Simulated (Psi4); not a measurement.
# PH (SMILES [PH]) at UHF/cc-pVTZ

What is the energy change on altering one bond length of PH at UHF/cc-pVTZ? 

The results are computed with Psi4 1.11.

2 further runs of the same task are left out: 1 that didn't finish, 1 set aside as unsound or not needed.

**Experimental background.**

The values here are for the free PH radical in the gas phase and its deuterated form PD, all taken from reference works. For the X ³Σ⁻ ground state, an equilibrium P–H bond length of 1.422 Å is tabulated [2]. Rotational analysis of the emission bands of ³¹P²H gives r₀ = 1.429 Å in the same state and 1.461 Å in the excited A ³Π state [3], so the bond lengthens by 0.032 Å on excitation. The r₀ values are effective lengths for the lowest vibrational level and include zero-point motion, which makes them longer than the equilibrium length by roughly 0.01 Å.

The rotational constants B₀, from the electronic emission spectrum, are 8.412 cm⁻¹ (X ³Σ⁻) and 8.025 cm⁻¹ (A ³Π) for ³¹P¹H, and 4.363 and 4.175 cm⁻¹ for the same two states of ³¹P²H [3]. Deuteration nearly halves B₀ because it almost doubles the reduced mass, while the drop from X to A in both isotopologues reflects the longer bond of the excited state. These constants also refer to the lowest vibrational level, and so lie slightly below the equilibrium constants.

The harmonic frequency ωₑ of the ground state is tabulated as 2380 cm⁻¹ [2], but this is an old value, and later measurements give about 2365 cm⁻¹. The electron affinity of the neutral radical is 1.03 eV [1].

Sources

[1] a printed reference work, on molecular dipole moments, polarizabilities and electron affinities
[2] a printed reference work, on ab initio calculations of small molecule properties
[3] a printed reference work, on spectroscopic constants of diatomic molecules

The runs below aren't set against these values.

## (1) Starting point

PH: 2 atoms, total charge 0, spin state triplet. As SMILES, `[PH]`. The coordinates come from a PBE0-D4/def2-TZVP relaxation.

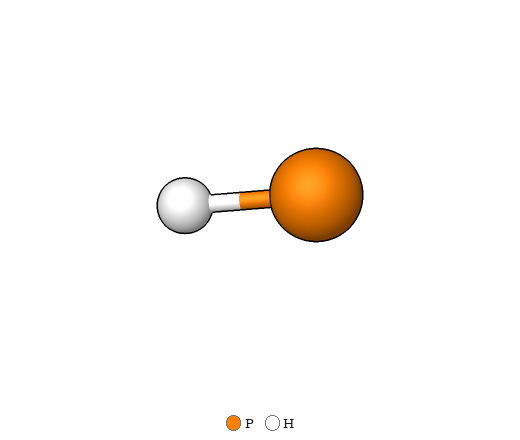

The structure, seen from a chosen angle (phosphorus orange, hydrogen white).

## (2) Energy and forces at UHF/cc-pVTZ

calc.inp reads:

```
memory 1600 MB

molecule {
  0 3
  P
  H 1 R2

  R2 = 1.42829
  symmetry c1
}

set {
  basis cc-pVTZ
  reference uhf
  puream true
  e_convergence 1e-09
  d_convergence 1e-08
  scf_type pk
  maxiter 100
}

gradient("hf")
```

Launch:

```
$ psi4 -i calc.inp -o calc.out -n 1
```

calc.out:

```text
[...]
  Running in c1 symmetry.
[...]
  Nuclear repulsion =    5.557455530774563
[...]
  Multiplicity = 3
[...]
  Nalpha       = 9
  Nbeta        = 7
[...]
    Number of basis functions: 48
[...]
   @UHF iter   1:  -341.28150241548508   -6.04467e-01   2.79802e-03 DIIS/ADIIS
[...]
   @UHF iter  12:  -341.29769969668575   -6.25278e-13   2.74177e-09 DIIS
[...]
   @S^2 Observed:                2.027044270E+00
[...]
    Orbital Energies [Eh]
    ---------------------
    Alpha Occupied:
       1A    -79.968888     2A     -7.511689     3A     -5.413249
       4A     -5.413249     5A     -5.397732     6A     -0.849433
       7A     -0.473900     8A     -0.385622     9A     -0.385622
    Alpha Virtual:
      10A      0.146420    11A      0.284453    12A      0.388140
      13A      0.388140    14A      0.398777    15A      0.398777
      16A      0.407175    17A      0.407175    18A      0.408042
      19A      0.527024    20A      0.742590    21A      0.997716
      22A      0.997716    23A      1.273911    24A      1.489400
      25A      1.489400    26A      1.493866    27A      1.493866
[...]
  @UHF Final Energy:  -341.29769969668575
   => Energetics <=
    Nuclear Repulsion Energy =              5.5574555307745630
    One-Electron Energy =                -483.1806016142028284
    Two-Electron Energy =                 136.3254463867424988
    Total Energy =                       -341.2976996966857541
  UHF NO Occupations:
  HONO-2 :    7  A 1.9871349
  HONO-1 :    8  A 1.0000000
[...]
 Multipole Moments:
 ------------------------------------------------------------------------------------
     Multipole            Electronic (a.u.)      Nuclear  (a.u.)        Total (a.u.)
 ------------------------------------------------------------------------------------
 L = 1.  Multiply by 2.5417464519 to convert [e a0] to [Debye]
 Dipole X            :          0.0000000            0.0000000            0.0000000
 Dipole Y            :          0.0000000            0.0000000            0.0000000
 Dipole Z            :         -1.1270860            1.3381952            0.2111092
 Magnitude           :                                                    0.2111092
[...]
  -Total Gradient:
     Atom            X                  Y                   Z
    ------   -----------------  -----------------  -----------------
       1       -0.000000000000     0.000000000000    -0.005677732483
       2        0.000000000000    -0.000000000000     0.005677732483
[...]
```

Run time: 3.9 s. Hardware: 1 thread of Intel Xeon Platinum 8488C (Sapphire Rapids), shared host; peak memory 0.39 GiB.

## (3) The distorted shape, same level

calc.inp reads:

```
memory 1600 mb

molecule {
  0 3
  P
  H 1 1.6425
  symmetry c1
  no_reorient
  no_com
}

set basis cc-pVTZ
set reference uhf
set puream true
set e_convergence 1e-09
set d_convergence 1e-08
set scf_type pk
set maxiter 100

gradient('scf')
print_variables()
```

Launch:

```
$ psi4 -i calc.inp -o calc.out -n 1
```

calc.out:

```text
[...]
  Running in c1 symmetry.
[...]
  Nuclear repulsion =    4.832668590593607
[...]
  Multiplicity = 3
[...]
  Nalpha       = 9
  Nbeta        = 7
[...]
    Number of basis functions: 48
[...]
   @UHF iter   1:  -341.26589903515406   -6.75603e-01   2.73233e-03 DIIS/ADIIS
[...]
   @UHF iter  13:  -341.28266215858315   -6.82121e-13   2.78869e-09 DIIS
[...]
   @S^2 Observed:                2.026556671E+00
[...]
    Orbital Energies [Eh]
    ---------------------
    Alpha Occupied:
       1A    -79.986348     2A     -7.525605     3A     -5.427040
       4A     -5.427040     5A     -5.411617     6A     -0.829773
       7A     -0.447461     8A     -0.389310     9A     -0.389310
    Alpha Virtual:
      10A      0.111729    11A      0.305429    12A      0.386104
      13A      0.386104    14A      0.396364    15A      0.396364
      16A      0.400197    17A      0.404917    18A      0.404917
      19A      0.506210    20A      0.685466    21A      0.945564
      22A      0.945564    23A      1.256169    24A      1.484172
      25A      1.484172    26A      1.493883    27A      1.493883
[...]
  @UHF Final Energy:  -341.28266215858315
   => Energetics <=
    Nuclear Repulsion Energy =              4.8326685905936069
    One-Electron Energy =                -481.6455087037331850
    Two-Electron Energy =                 135.5301779545564216
    Total Energy =                       -341.2826621585832072
  UHF NO Occupations:
  HONO-2 :    7  A 1.9886154
  HONO-1 :    8  A 1.0000000
[...]
 Multipole Moments:
 ------------------------------------------------------------------------------------
     Multipole            Electronic (a.u.)      Nuclear  (a.u.)        Total (a.u.)
 ------------------------------------------------------------------------------------
 L = 1.  Multiply by 2.5417464519 to convert [e a0] to [Debye]
 Dipole X            :         -0.0000000            0.0000000           -0.0000000
 Dipole Y            :         -0.0000000            0.0000000           -0.0000000
 Dipole Z            :         -1.4674445            1.5388931            0.0714486
 Magnitude           :                                                    0.0714486
[...]
  -Total Gradient:
     Atom            X                  Y                   Z
    ------   -----------------  -----------------  -----------------
       1        0.000000000000     0.000000000000    -0.058933653418
       2       -0.000000000000    -0.000000000000     0.058933653418
[...]
```

Run time: 3.9 s. Hardware: 1 thread of Intel Xeon Platinum 8488C (Sapphire Rapids), shared host; peak memory 0.39 GiB.

## (4) Results

At UHF/cc-pVTZ:

| quantity | value |
| --- | --- |
| first shape: total energy | -341.29770 Eh |
| first shape: dipole moment | 0.54 D |
| first shape: HOMO energy (highest over α and β) | -10.49 eV |
| first shape: LUMO energy (lowest over α and β) | 1.33 eV |
| first shape: ⟨S²⟩ | 2.027 |
| first shape: largest force on an atom | 0.292 eV/Å |
| distorted shape: total energy | -341.28266 Eh |
| distorted shape: dipole moment | 0.18 D |
| distorted shape: HOMO energy (highest over α and β) | -10.59 eV |
| distorted shape: LUMO energy (lowest over α and β) | 1.27 eV |
| distorted shape: ⟨S²⟩ | 2.027 |
| distorted shape: largest force on an atom | 3.030 eV/Å |
| energy change with the P1–H2 bond stretched from 1.428 to 1.643 Å | 0.409 eV |

What this shows: With the P1–H2 bond stretched from 1.428 to 1.643 Å the energy rises by 0.41 eV (9.4 kcal/mol). The first shape isn't relaxed at this level, so the change isn't measured from a minimum. The largest force (first shape) is 0.29 eV/Å: the shape isn't a stationary point for this species at this level.
